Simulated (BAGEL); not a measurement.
# B3LYP/def2-TZVPP (density fitting with qzvpp-jkfit) run of KBr (SMILES [K][Br])

Aim: the energy change on altering one bond length of KBr at B3LYP/def2-TZVPP (density fitting with qzvpp-jkfit), from 2 runs. 

The results are computed with BAGEL 1.2.2.

14 further runs of the same task are left out: 1 that didn't finish, 13 set aside as unsound or not needed.

**What is known from experiment.**

Q: How long is the bond?
A: The equilibrium K–Br separation is given as 0.282 nm in a reference work [3]. This applies to the isolated molecule, not to the crystal.

Q: How much energy is needed to break it?
A: Reference works give 3.97 eV [3], 91.5 kcal/mol [4] and 378.7 kJ/mol [2]. The first two agree within rounding, and the third is lower by about 4 kJ/mol, or 0.04 eV. Spin–orbit coupling matters more than this spread: it lowers the ground level of the free bromine atom by about 0.15 eV, so a calculation that omits it gives a dissociation energy too high by about that amount.

Q: How large is the dipole moment?
A: Two compiled magnitudes are 10.63 D [5] and 10.41 D [6]. The second is an older value, and later measurements support the first.

Q: Does the molecule bind an extra electron?
A: Yes. The compiled electron affinity of the neutral molecule is 0.642 ± 0.01 eV [1], so the anion is stable against loss of the electron.

Q: What is known of the field gradient at the bromine nucleus?
A: The quadrupole coupling constant of ⁷⁹Br has a magnitude of 10.244 MHz in a 1955 compilation [7]. Comparing it with a computed field gradient also requires the nuclear quadrupole moment of ⁷⁹Br.

Sources

[1] a printed reference work, on electron affinities of molecules and radicals
[2] a printed reference work, on melting points, boiling points and bond dissociation energies
[3] a printed reference work, on ionic bonding in diatomic molecules
[4] a printed reference work, on polar covalence and bond energies of gaseous halides
[5] a printed reference work, on molecular shape, bond polarity and dipole moments
[6] a printed reference work, on bond lengths and dipole moments of small molecules
[7] a printed reference work, on nuclear quadrupole coupling in diatomic halides

This is context; the session makes no direct comparison.

### 1 The system as given

The species is KBr (2 atoms), meant as a singlet with charge 0. As SMILES, `[K][Br]`. Geometry: relaxed at PBE0-D4/def2-TZVP.

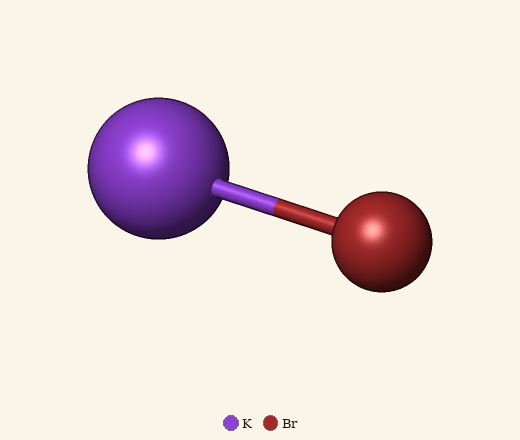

The structure, seen from a chosen angle (potassium purple, bromine red).

### 2 The energy at B3LYP/def2-TZVPP (density fitting with qzvpp-jkfit)

input.json

```json
{ "bagel": [

{
  "title": "molecule",
  "basis": "tzvpp",
  "df_basis": "qzvpp-jkfit",
  "angstrom": "true",
  "geometry": [
    { "atom": "K", "xyz": [    1.227000,   -0.459700,    0.613400 ] },
    { "atom": "Br", "xyz": [   -1.197500,    0.399500,   -0.609300 ] }
  ]
},
{ "title": "ks", "xc_func": "b3lyp" },
{ "title": "print", "file": "orbitals.molden", "orbitals": "true" }

]}
```

Started as:

```
$ BAGEL_NUM_THREADS=1 BAGEL input.json > input.out
```

Log:

```text
* using 1 threads per process

  ===============================================================
  ===============================================================

  *** Geometry ***

  { "atom" : "K", "xyz" : [      2.318694,     -0.868707,      1.159158 ] },
  { "atom" : "Br", "xyz" : [     -2.262947,      0.754946,     -1.151410 ] },

  Number of auxiliary basis functions:      426

  Since a DF basis is specified, we compute 2- and 3-index integrals:
    o Being stored without compression. Storage requirement is 0.022 GB

  Number of basis functions:       81
  Number of electrons      :       54

    * METHOD: MOLECULE                             0.20

  *** Kohn-Sham DFT ***

    * Removing 1892 points whose weight is below 1.00e-10
    * Grid points: 27920

  === Nuclear Repulsion ===
   123.5589840277

       - DIIS with orbital gradients will be used.

  === KS iteration (b3lyp / tzvpp) ===
      0      -3063.13665080          0.14857080           0.16
      1      -2720.76505417          0.17193973           0.14
      2      -2805.62919565          0.11789266           0.13
      3      -3114.64773192          0.08540276           0.12
      4      -3166.35683412          0.12115089           0.13
      5      -3171.22676159          0.08566346           0.13
      6      -3155.28466614          0.09310979           0.13
      7      -3173.76483197          0.02794214           0.13
      8      -3173.83842481          0.02549339           0.13
      9      -3174.19527588          0.00403849           0.13
     10      -3174.20585243          0.00093341           0.13
     11      -3174.20650721          0.00015183           0.13
     12      -3174.20651687          0.00002583           0.13
     13      -3174.20651754          0.00000339           0.13
     14      -3174.20651755          0.00000194           0.12
     15      -3174.20651755          0.00000022           0.12
     16      -3174.20651755          0.00000006           0.13
     17      -3174.20651755          0.00000002           0.13
     18      -3174.20651755          0.00000001           0.13
    * SCF iteration converged.

    * Permanent dipole moment:
           (   -3.516615,     1.246226,    -1.773465) a.u.

    * METHOD: KS                                   2.54

    * METHOD: PRINT                                0.02

  ===============================================================
```

Run time: 2.9 s. Hardware: 1 thread of Arm Neoverse V1, shared host; peak memory 0.17 GiB.

### 3 The distorted shape, same level

dft.json

```json
{ "bagel" : [

{
  "title" : "molecule",
  "basis" : "tzvpp",
  "df_basis" : "qzvpp-jkfit",
  "angstrom" : true,
  "geometry" : [
    { "atom" : "K", "xyz" : [    1.590706,   -0.588591,    0.796821 ] },
    { "atom" : "Br", "xyz" : [   -1.197500,    0.399500,   -0.609300 ] }
  ]
},
{
  "title" : "ks",
  "xc_func" : "b3lyp"
},
{
  "title" : "print",
  "file" : "orbitals.molden",
  "orbitals" : true
}

]}
```

Started as:

```
$ BAGEL_NUM_THREADS=1 BAGEL dft.json > dft.out
```

Log:

```text
* using 1 threads per process

  ===============================================================
  ===============================================================

  *** Geometry ***

  { "atom" : "K", "xyz" : [      3.005999,     -1.112276,      1.505773 ] },
  { "atom" : "Br", "xyz" : [     -2.262947,      0.754946,     -1.151410 ] },

  Number of auxiliary basis functions:      426

  Since a DF basis is specified, we compute 2- and 3-index integrals:
    o Being stored without compression. Storage requirement is 0.022 GB

  Number of basis functions:       81
  Number of electrons      :       54

    * METHOD: MOLECULE                             0.19

  *** Kohn-Sham DFT ***

    * Removing 1708 points whose weight is below 1.00e-10
    * Grid points: 28104

  === Nuclear Repulsion ===
   107.4413949322

       - DIIS with orbital gradients will be used.

  === KS iteration (b3lyp / tzvpp) ===
      0      -3061.10758463          0.14733160           0.15
      1      -2706.81148077          0.16552315           0.14
      2      -2799.80876124          0.11655127           0.13
      3      -3113.04182669          0.08351248           0.13
      4      -3139.04326530          0.10565122           0.13
      5      -3135.19113919          0.12507563           0.13
      6      -3149.05249998          0.13950120           0.13
      7      -3172.77837998          0.05762897           0.13
      8      -3173.89367629          0.02392772           0.12
      9      -3174.17912455          0.00464308           0.12
     10      -3174.19625511          0.00182257           0.13
     11      -3174.19800668          0.00040409           0.13
     12      -3174.19806487          0.00004830           0.13
     13      -3174.19806574          0.00000685           0.13
     14      -3174.19806576          0.00000201           0.13
     15      -3174.19806576          0.00000013           0.12
     16      -3174.19806576          0.00000007           0.12
     17      -3174.19806576          0.00000004           0.12
     18      -3174.19806576          0.00000001           0.12
    * SCF iteration converged.

    * Permanent dipole moment:
           (   -4.179626,     1.481185,    -2.107829) a.u.

    * METHOD: KS                                   2.52

    * METHOD: PRINT                                0.02

  ===============================================================
```

Wall time 2.9 s (1 thread of Arm Neoverse V1, shared host); peak memory 0.17 GiB.

### 4 Summary of results

Level: B3LYP/def2-TZVPP (density fitting with qzvpp-jkfit).

| quantity | value |
| --- | --- |
| first shape: total energy | -3174.20652 Eh |
| first shape: dipole moment | 10.50 D |
| first shape: HOMO energy | -5.53 eV |
| first shape: LUMO energy | -1.69 eV |
| first shape: HOMO–LUMO gap | 3.84 eV |
| distorted shape: total energy | -3174.19807 Eh |
| distorted shape: dipole moment | 12.48 D |
| distorted shape: HOMO energy | -5.10 eV |
| distorted shape: LUMO energy | -2.00 eV |
| distorted shape: HOMO–LUMO gap | 3.10 eV |
| energy change with the K1–Br2 bond stretched from 2.848 to 3.275 Å | 0.230 eV |

In words: With the K1–Br2 bond stretched from 2.848 to 3.275 Å the energy rises by 0.23 eV (5.3 kcal/mol). The first shape isn't relaxed at this level, so the change isn't measured from a minimum.
